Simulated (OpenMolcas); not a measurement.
# GeH3F (fluorogermane): HF/ANO-RCC-VDZP (DKH8)

What is the vertical ionisation energy of GeH3F (fluorogermane) at HF/ANO-RCC-VDZP (DKH8)? 

Program for the calculation: OpenMolcas 26.06.

**Experimental background.**

Vibrational spectroscopy of the gas gives all six fundamentals of this C₃ᵥ molecule, here as compiled values. The Ge–H stretches lie at 2120.6 cm⁻¹ (ν₁, a₁) and 2131.8 cm⁻¹ (ν₄, e) [1]. The GeH₃ deformations follow at 859.0 cm⁻¹ (ν₂, a₁) and 874.2 cm⁻¹ (ν₅, e), the Ge–F stretch at 689.1 cm⁻¹ (ν₃, a₁) and the GeH₃ rock at 642.5 cm⁻¹ (ν₆, e) [1]. These are observed fundamentals, so they include anharmonicity. It matters most for the Ge–H stretches, where harmonic wavenumbers lie higher by very roughly 70 cm⁻¹.

Microwave and infrared spectroscopy together give a Ge–F bond length of 1.732 Å in the gas, also a compiled value [2]. Zero-point motion generally makes a bond length derived from rotational constants slightly longer than the equilibrium one, here by perhaps a few thousandths of an ångström.

Photoelectron spectroscopy of the gas gives a compiled vertical ionisation energy of 12.3 eV for the 2e orbital [3]. The label counts valence orbitals only, since an all-electron numbering would also include e orbitals of the germanium core. The matching calculated quantity is the energy difference between cation and neutral molecule, both at the neutral geometry; an adiabatic value would also include the relaxation of the cation.

Sources

[1] a printed reference work, on vibrational frequencies of small polyatomic molecules
[2] a printed reference work, on gas-phase molecular structures, bond lengths and angles
[3] a printed reference work, on photoelectron ionization energies of small inorganic molecules

The runs below aren't set against these values.

### Step 1. The molecule

The species is GeH3F (5 atoms), meant as a singlet with charge 0. SMILES: `[F][GeH3]`. Geometry: relaxed at PBE0-D4/def2-TZVP.

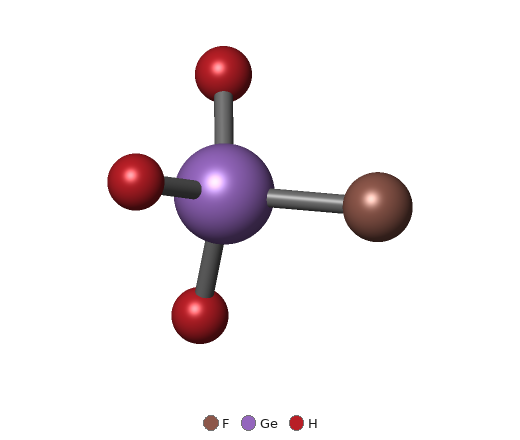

The structure, seen from a chosen angle (fluorine brown, germanium purple, hydrogen red).

### Step 2. A single-point energy at HF/ANO-RCC-VDZP (DKH8)

Input file coord.xyz:

```xyz
5

F     -1.046500     0.474300     1.162200
Ge     0.068200    -0.041600    -0.072800
H      1.331000    -0.512000     0.658600
H     -0.627800    -1.178000    -0.831200
H      0.325100     1.183600    -0.958100
```

Input file job.inp:

```
* FGeH3 Hartree-Fock

&GATEWAY
  Coord
  coord.xyz
  Basis
  ANO-RCC-VDZP
  Group
  NoSym

&SEWARD
  Relativistic
  R08O02
  Expert

&SCF
  PrOrbitals
  0
```

Run with:

```sh
$ export MOLCAS_MEM=1860
$ pymolcas job.inp > job.log
```

What it wrote:

```text
--- Start Module: gateway ---
[...]
--- Stop Module: gateway /rc=_RC_ALL_IS_WELL_ ---
--- Start Module: seward ---
[...]
 ###    WARNING:  EXPERT option is ON!                                       ###
 ###############################################################################
               SEWARD will generate:
[...]
      Basis functions           56
--- Stop Module: seward /rc=_RC_ALL_IS_WELL_ ---
[...]
--- Start Module: scf ---
[...]
       Convergence after  10 Iterations
[...]
::    Total SCF energy                              -2198.4689025139
[...]
      Total spin, S                                     0.0000000000
[...]
      Total electronic charge=   44.000000
      Total            charge=   -0.000000
[...]
      Dipole Moment (debye):
      Origin of the operator (angstrom)=   -0.1439    0.0565    0.1622
                   X=  1.9140E+00               Y= -8.8531E-01               Z= -2.1210E+00           Total=  2.9909E+00
      Quadrupole Moment (debye*angstrom):
[...]
--- Stop Module: scf /rc=_RC_ALL_IS_WELL_ ---
[...]
```

It took 9.9 s on 1 thread of Intel Xeon Platinum 8259CL at 2.50GHz (Skylake/Cascade Lake), shared host; peak memory 0.41 GiB.

### Step 3. The doublet cation at the same level

coord.xyz is that of step 2.

Input file job.inp:

```
&GATEWAY
  Coord = coord.xyz
  Basis = ANO-RCC-VDZP
  Group = NoSym

&SEWARD
  Relativistic = R08O02
  Expert

&SCF
  UHF
  Charge = 1
  Spin = 2
  PrOrbitals = 0
```

Run with:

```sh
$ export MOLCAS_MEM=1860
$ pymolcas job.inp > job.log
```

What it wrote:

```text
--- Start Module: gateway ---
[...]
--- Stop Module: gateway /rc=_RC_ALL_IS_WELL_ ---
--- Start Module: seward ---
[...]
 ###    WARNING:  EXPERT option is ON!                                       ###
 ###############################################################################
               SEWARD will generate:
[...]
      Basis functions           56
--- Stop Module: seward /rc=_RC_ALL_IS_WELL_ ---
[...]
--- Start Module: scf ---
[...]
       Convergence after  56 Iterations
[...]
::    Total SCF energy                              -2198.0134118823
[...]
      Total spin, S                                     0.5301954973
[...]
      Total electronic charge=   43.000000
      Total            charge=    1.000000
[...]
      Dipole Moment (debye):
      Origin of the operator (angstrom)=   -0.1439    0.0565    0.1622
                   X=  3.3205E+00               Y= -2.7288E+00               Z= -3.1832E+00           Total=  5.3483E+00
      Center of Charge (angstrom)
[...]
--- Stop Module: scf /rc=_RC_ALL_IS_WELL_ ---
[...]
```

Run time: 14 s. Hardware: 1 thread of Intel Xeon Platinum 8259CL at 2.50GHz (Skylake/Cascade Lake), shared host; peak memory 0.41 GiB.

### Step 4. What came out

At HF/ANO-RCC-VDZP (DKH8):

```
                                          quantity           value
                       singlet GeH3F: total energy  -2198.46890 Eh
                      singlet GeH3F: dipole moment          2.99 D
                        singlet GeH3F: HOMO energy       -13.38 eV
                        singlet GeH3F: LUMO energy         2.45 eV
                      singlet GeH3F: HOMO–LUMO gap        15.83 eV
                      doublet cation: total energy  -2198.01341 Eh
doublet cation: HOMO energy (highest over α and β)       -19.74 eV
 doublet cation: LUMO energy (lowest over α and β)       -11.46 eV
                              doublet cation: ⟨S²⟩           0.811
vertical ionisation energy (to the doublet cation)       12.395 eV
```

**Reading.** Removing an electron at fixed nuclei costs 12.39 eV (1196 kJ/mol). −ε(HOMO) before ionisation, 13.38 eV, is 0.99 eV above this ionisation energy. Mulliken charges (singlet GeH3F) run from -0.65 on F1 to +1.35 on Ge2; they depend strongly on the basis.
